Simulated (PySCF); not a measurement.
# ClF: a look at the electrons

Aim: take ClF and pull one bond apart with RHF, UHF and CASSCF, measure its response to a uniform field, compute its lowest excited states, localise its valence orbitals and see where an electron leaves and enters.

Computed with PySCF 2.14.0. Level: levels as typed in each script, gas phase, geometry from GFN2-xTB.

**Experimental background.**

These values for the free ClF molecule come from reference works and suit a general check of a calculation better than a fine test.

The equilibrium Cl–F distance is given as $1.63$ Å [4], and a second compilation has $1.6281$ Å [5]. The two agree on rounding, and the equilibrium distance can be set directly beside a computed energy minimum.

For the bond dissociation energy, the compiled values are $61.0$ kcal/mol at 298 K [1], $60.5$ kcal/mol [2] and $60.3$ kcal/mol [3], a span of $0.7$ kcal/mol. A static bond energy computed without spin-orbit coupling lies above the 0 K dissociation energy by roughly 2 kcal/mol, about half of it zero-point energy and half the spin-orbit lowering of the free atoms, while the 298 K enthalpy is itself roughly 1 kcal/mol above the 0 K value.

The formation enthalpies agree less well. At 298 K one compilation gives $-13.5$ kcal/mol [10] and another $-50.3$ kJ/mol [11], or about $-12$ kcal/mol; an old value for 0 K is $-12.12 \pm 0.6$ kcal/mol [9]. The quantity hardly changes between these temperatures, so all three can be compared. Taken with the well-known enthalpies of the free atoms, the 298 K bond energy implies about $-13$ kcal/mol, which favours the more negative figure; the other two are doubtful.

The dipole moment is $0.88$ D [4] or $0.89$ D [6], which tests the magnitude of a computed dipole to about a hundredth of a debye.

The quadrupole coupling constant $eqQ$ of $^{35}$Cl is $-146.0$ MHz [8], and the same magnitude appears unsigned in another compilation [7]. A computed field gradient at chlorine must first be converted with a nuclear quadrupole moment, whose adopted value affects the comparison.

Sources

[1] a printed reference work, on bond dissociation energies of gaseous molecules
[2] a printed reference work, on bond properties of heteronuclear diatomic molecules
[3] a printed reference work, on bond lengths and energies of heteronuclear diatomics
[4] a printed reference work, on bond lengths and dipole moments of small molecules
[5] a printed reference work, on bond force constants and lengths of diatomic molecules
[6] a printed reference work, on preparation and properties of halogen fluorides
[7] a printed reference work, on nuclear quadrupole coupling in diatomic halides
[8] a printed reference work, on nuclear quadrupole coupling constants in molecules
[9] a printed reference work, on enthalpies of formation of small gas molecules
[10] a printed reference work, on thermodynamic properties of gaseous interhalogen compounds
[11] a printed reference work, on standard thermodynamic properties of inorganic substances

This is context; the session makes no direct comparison.

## Step 1: Where the work starts

2 atoms, charge 0, spin multiplicity 1.

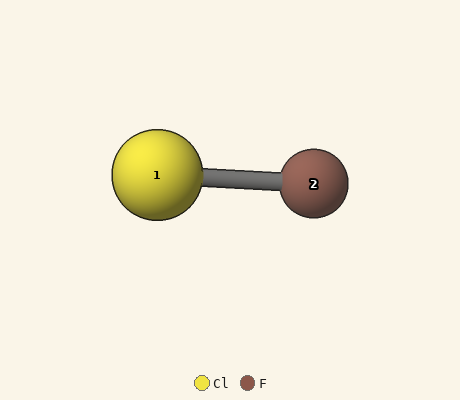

The geometry (chlorine yellow, fluorine brown); atoms are numbered from 1 in the order of the file.

Geometry (Å):

```xyz
2

Cl    0.5821    0.0000    0.0000
F    -1.0995    0.0000    0.0000
```

## Step 2: Stretching a bond (def2-tzvp)

input.py

```python
import numpy as np
from pyscf import gto, scf, mcscf

mol = gto.M(atom='''
Cl     0.58209     0.00000     0.00000
F     -1.09950     0.00000     0.00000
''', basis='def2-tzvp', charge=0, spin=0, verbose=4)
# stretch the bond between atoms 1 and 2, from long to short, fragments rigid
a, b, move = 0, 1, [1]
xyz = mol.atom_coords(unit='Angstrom')
u = xyz[b] - xyz[a]
r0 = np.linalg.norm(u)
rows, last, dm_u = [], None, None
for r in [4.45, 3.5, 2.86, 2.46, 2.15, 1.91, 1.75, 1.59, 1.46]:
    new = xyz.copy()
    new[move] += u / r0 * (r - r0)
    m = mol.set_geom_(new, unit='Angstrom', inplace=False)
    rhf = scf.RHF(m).density_fit(auxbasis='def2-universal-jkfit').run()
    uhf = scf.UHF(m).density_fit(auxbasis='def2-universal-jkfit').newton()
    if dm_u is None:
        c = rhf.mo_coeff
        h = m.nelectron // 2 - 1
        ca, cb = c.copy(), c.copy()
        ca[:, h], cb[:, h] = (c[:, h] + c[:, h + 1]) / 2**.5, (c[:, h] - c[:, h + 1]) / 2**.5
        dm_u = np.array([x[:, :h + 1] @ x[:, :h + 1].T for x in (ca, cb)])
    uhf.kernel(dm0=dm_u)
    for _ in range(3):
        c, _, stable, _ = uhf.stability(return_status=True)
        if stable:
            break
        uhf.kernel(c, uhf.mo_occ)
    dm_u = uhf.make_rdm1()
    mc = mcscf.CASSCF(rhf, 2, 2)
    mc.natorb = True
    mc.fix_spin_(ss=0)
    guess = mcscf.addons.make_natural_orbitals(uhf)[1] if last is None else mcscf.project_init_guess(mc, last.mo_coeff, last.mol)
    mc.kernel(guess)
    last = mc
    act = slice(mc.ncore, mc.ncore + mc.ncas)
    print('r %.3f  RHF %.6f  UHF %.6f  <S^2> %.3f  CASSCF %.6f  occupations' % (r, rhf.e_tot, uhf.e_tot, uhf.spin_square()[0], mc.e_tot), mc.mo_occ[act].round(4))
    rows.append((new, rhf.e_tot, uhf.e_tot, uhf.spin_square()[0], mc.e_tot, mc.mo_occ[act], mc.mo_coeff[:, act], dm_u[0] - dm_u[1], rhf.converged and uhf.converged and mc.converged))
    np.savez('result.npz', **{k: [row[i] for row in rows] for i, k in enumerate('xyz rhf uhf s2 cas occ c spin ok'.split())})
```

On the command line:

```console
$ OMP_NUM_THREADS=1 python input.py
```

What it wrote:

```text
[ENV] PYSCF_TMPDIR <dir>
[ENV] PYSCF_MAX_MEMORY 1650
[INPUT] verbose = 4
[INPUT] num. atoms = 2
[INPUT] num. electrons = 26
[INPUT] charge = 0
[INPUT] spin (= nelec alpha-beta = 2S) = 0
[INPUT] symmetry False subgroup None
[INPUT] Mole.unit = angstrom
[INPUT] Symbol           X                Y                Z      unit          X                Y                Z       unit  Magmom
[INPUT]  1 Cl     0.582090000000   0.000000000000   0.000000000000 AA    1.099990679848   0.000000000000   0.000000000000 Bohr   0.0
[INPUT]  2 F     -1.099500000000   0.000000000000   0.000000000000 AA   -2.077753873959   0.000000000000   0.000000000000 Bohr   0.0

nuclear repulsion = 48.1473565320679
number of shells = 24
number of NR pGTOs = 109
number of NR cGTOs = 68
basis = def2-tzvp
ecp = {}
New geometry
   1 Cl     0.582090000000   0.000000000000   0.000000000000 AA    1.099990679848   0.000000000000   0.000000000000 Bohr
   2 F     -3.867910000000   0.000000000000   0.000000000000 AA   -7.309290574466   0.000000000000   0.000000000000 Bohr

******** <class 'pyscf.df.df_jk.DFRHF'> ********
method = DFRHF
initial guess = minao
damping factor = 0
level_shift factor = 0
DIIS = <class 'pyscf.scf.diis.CDIIS'>
diis_start_cycle = 1
diis_space = 8
diis_damp = 0
SCF conv_tol = 1e-09
SCF conv_tol_grad = None
SCF max_cycles = 50
direct_scf = False
Set gradient conv threshold to 3.16228e-05
Initial guess from minao.
******** <class 'pyscf.df.df.DF'> ********
auxbasis = def2-universal-jkfit
init E= -558.311498092209

[... the frontier-level lines of each cycle are left out ...]

cycle= 1 E= -558.372103135883  delta_E= -0.0606  |g|= 0.817  |ddm|= 1.01


cycle= 2 E= -557.576517296252  delta_E= 0.796  |g|= 1.98  |ddm|= 1.74
cycle= 3 E= -558.065427415426  delta_E= -0.489  |g|= 1.17  |ddm|= 0.548
cycle= 4 E= -558.310455537117  delta_E= -0.245  |g|= 0.986  |ddm|= 1.58
cycle= 5 E= -558.294519790292  delta_E= 0.0159  |g|= 1.02  |ddm|= 0.0594
cycle= 6 E= -558.281319275127  delta_E= 0.0132  |g|= 1.05  |ddm|= 0.0366
cycle= 7 E= -558.266026119187  delta_E= 0.0153  |g|= 1.08  |ddm|= 0.0319
cycle= 8 E= -558.39859521162  delta_E= -0.133  |g|= 0.731  |ddm|= 0.315
cycle= 9 E= -558.002960133472  delta_E= 0.396  |g|= 1.28  |ddm|= 1.56
cycle= 10 E= -558.00779931596  delta_E= -0.00484  |g|= 1.27  |ddm|= 0.00807
cycle= 11 E= -558.065360254657  delta_E= -0.0576  |g|= 1.16  |ddm|= 0.0951
cycle= 12 E= -557.672015198754  delta_E= 0.393  |g|= 1.78  |ddm|= 1.53
cycle= 13 E= -557.654576709366  delta_E= 0.0174  |g|=  1.8  |ddm|= 0.0241
cycle= 14 E= -557.645070075512  delta_E= 0.00951  |g|= 1.81  |ddm|= 0.0286
cycle= 15 E= -557.682987160463  delta_E= -0.0379  |g|= 1.77  |ddm|= 0.0551
cycle= 16 E= -558.367402373724  delta_E= -0.684  |g|= 0.835  |ddm|= 1.76
cycle= 17 E= -558.343908732707  delta_E= 0.0235  |g|= 0.902  |ddm|= 0.0586
cycle= 18 E= -557.529678983508  delta_E= 0.814  |g|= 1.95  |ddm|= 1.89
cycle= 19 E= -558.043858249101  delta_E= -0.514  |g|=  1.2  |ddm|= 1.59
cycle= 20 E= -558.039000830682  delta_E= 0.00486  |g|= 1.21  |ddm|= 0.00838
cycle= 21 E= -557.793471660806  delta_E= 0.246  |g|= 1.62  |ddm|= 0.353
cycle= 22 E= -557.459068277704  delta_E= 0.334  |g|= 2.03  |ddm|=  1.5


cycle= 23 E= -557.530419233169  delta_E= -0.0714  |g|= 1.95  |ddm|= 1.49
cycle= 24 E= -557.447562758933  delta_E= 0.0829  |g|= 2.04  |ddm|= 1.49
cycle= 25 E= -558.328872509037  delta_E= -0.881  |g|= 0.942  |ddm|= 1.98
cycle= 26 E= -558.32613500551  delta_E= 0.00274  |g|= 0.951  |ddm|= 0.0169
cycle= 27 E= -558.339883319543  delta_E= -0.0137  |g|= 0.908  |ddm|= 0.0763
cycle= 28 E= -558.357250163814  delta_E= -0.0174  |g|= 0.858  |ddm|= 0.0434
cycle= 29 E= -558.049619402558  delta_E= 0.308  |g|= 1.19  |ddm|= 1.56
cycle= 30 E= -558.106999505968  delta_E= -0.0574  |g|= 1.07  |ddm|= 0.102
cycle= 31 E= -558.418224512492  delta_E= -0.311  |g|= 0.665  |ddm|= 1.51
cycle= 32 E= -557.833982164808  delta_E= 0.584  |g|= 1.56  |ddm|= 1.62
cycle= 33 E= -557.77303284368  delta_E= 0.0609  |g|= 1.65  |ddm|= 1.44
cycle= 34 E= -557.70576619722  delta_E= 0.0673  |g|= 1.74  |ddm|= 0.117
cycle= 35 E= -557.857947340718  delta_E= -0.152  |g|= 1.53  |ddm|= 0.236
cycle= 36 E= -557.869981700668  delta_E= -0.012  |g|= 1.52  |ddm|= 0.0198
cycle= 37 E= -558.387648592261  delta_E= -0.518  |g|= 0.779  |ddm|= 1.63
cycle= 38 E= -558.092768188076  delta_E= 0.295  |g|= 1.09  |ddm|= 1.53
cycle= 39 E= -558.073561679171  delta_E= 0.0192  |g|= 1.13  |ddm|= 0.037
cycle= 40 E= -558.343043666746  delta_E= -0.269  |g|= 0.919  |ddm|= 1.57
cycle= 41 E= -558.415742273135  delta_E= -0.0727  |g|= 0.675  |ddm|= 0.21
cycle= 42 E= -558.417823443858  delta_E= -0.00208  |g|= 0.667  |ddm|= 0.00746
cycle= 43 E= -558.41317943796  delta_E= 0.00464  |g|= 0.685  |ddm|= 0.017
cycle= 44 E= -558.413710355711  delta_E= -0.000531  |g|= 0.684  |ddm|= 0.0171
cycle= 45 E= -558.416728933399  delta_E= -0.00302  |g|= 0.671  |ddm|= 0.0228
cycle= 46 E= -558.409538056604  delta_E= 0.00719  |g|= 0.697  |ddm|= 0.0227
cycle= 47 E= -557.994105699472  delta_E= 0.415  |g|=  1.3  |ddm|= 1.55
cycle= 48 E= -557.986084332444  delta_E= 0.00802  |g|= 1.31  |ddm|= 0.0137
cycle= 49 E= -557.951481922405  delta_E= 0.0346  |g|= 1.37  |ddm|= 0.0508
cycle= 50 E= -557.894687720781  delta_E= 0.0568  |g|= 1.47  |ddm|= 0.172
SCF not converged.
SCF energy = -557.894687720781

...
method = SecondOrderDFUHF
initial guess = minao
damping factor = 0
level_shift factor = 0
DIIS = <class 'pyscf.scf.diis.CDIIS'>
diis_start_cycle = 1
diis_space = 8
diis_damp = 0
SCF conv_tol = 1e-09
SCF conv_tol_grad = None
SCF max_cycles = 50
direct_scf = False
number electrons alpha = 13  beta = 13
******** <class 'pyscf.df.df_jk.DFUHF'> Newton solver flags ********
SCF tol = 1e-09
conv_tol_grad = None
max. SCF cycles = 50
direct_scf = False
max_cycle_inner = 12
max_stepsize = 0.05
ah_start_tol = 1e+09
ah_level_shift = 0
ah_conv_tol = 1e-12
ah_lindep = 1e-14
ah_start_cycle = 1
ah_max_cycle = 40
ah_grad_trust_region = 2.5
kf_interval = 4
kf_trust_region = 5
canonicalization = True
Set conv_tol_grad to 3.16228e-05
******** <class 'pyscf.df.df.DF'> ********
auxbasis = def2-universal-jkfit
Initial guess E= -558.887065271062  |g|= 0.0547245
macro= 0  E= -558.888366538087  delta_E= -0.00130127  |g|= 9.50453e-05  3 KF 11 JK
macro= 1  E= -558.888366538086  delta_E= 1.25056e-12  |g|= 7.50645e-06  1 KF 2 JK
Canonicalize SCF orbitals
macro X = 2  E=-558.888366538086  |g|= 7.50645e-06  total 5 KF 16 JK
converged SCF energy = -558.888366538086  <S^2> = 1.2310153e-12  2S+1 = 1
uhf_internal: lowest eigs of H = [0.21312821 0.21314155 0.46854926]
<class 'pyscf.soscf.newton_ah.SecondOrderDFUHF'> wavefunction is stable in the internal stability analysis

******** <class 'pyscf.mcscf.df.DFCASSCF'> ********
CAS (1e+1e, 2o), ncore = 12, nvir = 54
max_cycle_macro = 50
max_cycle_micro = 4
conv_tol = 1e-07
conv_tol_grad = None
orbital rotation max_stepsize = 0.02
orbital rotation threshold for CI restart = 0.01
augmented hessian ah_max_cycle = 30
augmented hessian ah_conv_tol = 1e-12
augmented hessian ah_linear dependence = 1e-14
augmented hessian ah_level shift = 1e-08
augmented hessian ah_start_tol = 2.5
augmented hessian ah_start_cycle = 3
augmented hessian ah_grad_trust_region = 3
kf_trust_region = 3
kf_interval = 4
ci_response_space = 4
ci_grad_trust_region = 3
with_dep4 0
natorb = True
canonicalization = True
sorting_mo_energy = False
ao2mo_level = 2
internal_rotation = False
******** <class 'pyscf.fci.addons.SpinPenaltyFCISolver'> ********
max. cycles = 50
conv_tol = 1e-08
davidson only = True
linear dependence = 1e-12
level shift = 0.001
max iter space = 12
nroots = 1
pspace_size = 400
spin = None
DFCASCI/DFCASSCF: density fitting for JK matrix and 2e integral transformation
CASCI E = -558.857428922763  S^2 = 0.0000000
Set conv_tol_grad to 0.000316228
macro iter   1 ( 15 JK    4 micro), CASSCF E = -558.911906354711  dE = -5.44774319e-02  S^2 = 0.0000000
               |grad[o]|=0.914  |grad[c]|=0.0447  |ddm|=0.0559  |maxRot[o]|=0.0956
macro iter   2 ( 11 JK    4 micro), CASSCF E = -558.911996383143  dE = -9.00284314e-05  S^2 = 0.0000000
               |grad[o]|=0.0188  |grad[c]|=0.000817  |ddm|=0.00116  |maxRot[o]|=0.0271
macro iter   3 (  9 JK    3 micro), CASSCF E = -558.911998074154  dE = -1.69101168e-06  S^2 = 0.0000000
               |grad[o]|=0.000498  |grad[c]|=6.89e-05  |ddm|=0.000516  |maxRot[o]|=0.00616
macro iter   4 (  3 JK    1 micro), CASSCF E = -558.911998079430  dE = -5.27609245e-09  S^2 = 0.0000000
               |grad[o]|=0.000104  |grad[c]|=3.99e-05  |ddm|=4.44e-05  |maxRot[o]|=0.000184
1-step CASSCF converged in   4 macro ( 38 JK  12 micro) steps
CASSCF canonicalization
Natural occ [1.97698183 0.02301817]
Natural orbital (expansion on meta-Lowdin AOs) in CAS space
               #1        #2
0 Cl 1s         -0.00008   0.00020
0 Cl 2s          0.00142  -0.00138
0 Cl 3s         -0.00559  -0.23233
0 Cl 4s         -0.06614   0.01377
0 Cl 5s         -0.00693   0.00156
0 Cl 2px        -0.00929   0.00270
0 Cl 2py         0.00000  -0.00000
0 Cl 2pz         0.00000  -0.00000
0 Cl 3px        -0.53432   0.71336
0 Cl 3py         0.00000   0.00000
0 Cl 3pz         0.00000  -0.00000
0 Cl 4px        -0.08673   0.15813
0 Cl 4py        -0.00000   0.00000
0 Cl 4pz        -0.00000   0.00000
0 Cl 5px        -0.02731   0.01155
0 Cl 5py        -0.00000  -0.00000
0 Cl 5pz        -0.00000  -0.00000
0 Cl 6px        -0.01045   0.03455
0 Cl 6py        -0.00000   0.00000
0 Cl 6pz        -0.00000   0.00000
0 Cl 3dxy       -0.00000  -0.00000
0 Cl 3dyz        0.00000   0.00000
0 Cl 3dz^2       0.04667  -0.09268
0 Cl 3dxz       -0.00000  -0.00000
0 Cl 3dx2-y2    -0.08084   0.16052
0 Cl 4dxy       -0.00000   0.00000
0 Cl 4dyz       -0.00000  -0.00000
0 Cl 4dz^2      -0.01372   0.01573
0 Cl 4dxz       -0.00000   0.00000
0 Cl 4dx2-y2     0.02377  -0.02725
0 Cl 4f-3        0.00000   0.00000
0 Cl 4f-2       -0.00000  -0.00000
0 Cl 4f-1       -0.00000  -0.00000
0 Cl 4f+0       -0.00000  -0.00000
0 Cl 4f+1       -0.01273   0.01221
0 Cl 4f+2        0.00000   0.00000
0 Cl 4f+3        0.01644  -0.01576
1 F 1s          -0.00218   0.00054
1 F 2s           0.11192   0.24557
1 F 3s          -0.03372   0.08503
1 F 4s          -0.02913   0.09356
1 F 5s           0.00300  -0.01024
1 F 2px         -0.81767  -0.47923
1 F 2py          0.00000  -0.00000
1 F 2pz          0.00000  -0.00000
1 F 3px         -0.02871  -0.21636
1 F 3py         -0.00000  -0.00000
1 F 3pz         -0.00000  -0.00000
1 F 4px          0.04030  -0.14414
1 F 4py         -0.00000  -0.00000
1 F 4pz         -0.00000  -0.00000
1 F 3dxy         0.00000   0.00000
1 F 3dyz         0.00000  -0.00000
1 F 3dz^2        0.03583   0.00264
1 F 3dxz         0.00000   0.00000
1 F 3dx2-y2     -0.06206  -0.00457
1 F 4dxy         0.00000   0.00000
1 F 4dyz         0.00000  -0.00000
1 F 4dz^2        0.01285  -0.01677
1 F 4dxz         0.00000   0.00000
1 F 4dx2-y2     -0.02225   0.02904
1 F 4f-3         0.00000   0.00000
1 F 4f-2        -0.00000  -0.00000
1 F 4f-1        -0.00000  -0.00000
1 F 4f+0        -0.00000  -0.00000
1 F 4f+1         0.01117   0.00504
1 F 4f+2         0.00000   0.00000
1 F 4f+3        -0.01442  -0.00651
<CAS-nat-orb|mo-hf>  13     11      -0.86933562
<CAS-nat-orb|mo-hf>  14     14      -0.68672337
<CAS-nat-orb|mo-hf>  14     17       0.45006928
CASSCF energy = -558.911998079430
CASCI E = -558.911998079430  E(CI) = -2.65713099962909  S^2 = 0.0000000
r 1.460  RHF -558.888367  UHF -558.888367  <S^2> 0.000  CASSCF -558.911998  occupations [1.977 0.023]
```

Wall time 2.1 min (1 thread of Arm Neoverse N1, shared host); peak memory 0.17 GiB.

## Step 3: Analysis of result.npz

Energies in eV, each from its own lowest point:

| Cl1–F2 (Å) | RHF | UHF | CASSCF | ⟨S²⟩ (UHF) | unpaired electrons (CASSCF) |
| --- | --- | --- | --- | --- | --- |
| 3.50 | 7.26 | 0.36 | 1.50 | 1.01 | 2.00 |
| 2.86 | 5.76 | 0.39 | 1.47 | 1.01 | 1.80 |
| 2.46 | 4.21 | 0.46 | 1.29 | 0.96 | 1.30 |
| 2.15 | 2.59 | 0.57 | 0.88 | 0.85 | 0.60 |
| 1.91 | 1.20 | 0.64 | 0.36 | 0.57 | 0.19 |
| 1.75 | 0.40 | 0.40 | 0.03 | 0.04 | 0.06 |
| 1.59 | 0.00 | 0.00 | 0.00 | 0.00 | 0.01 |
| 1.46 | 0.36 | 0.36 | 0.58 | 0.00 | 0.00 |

[end of part 1 of 4]
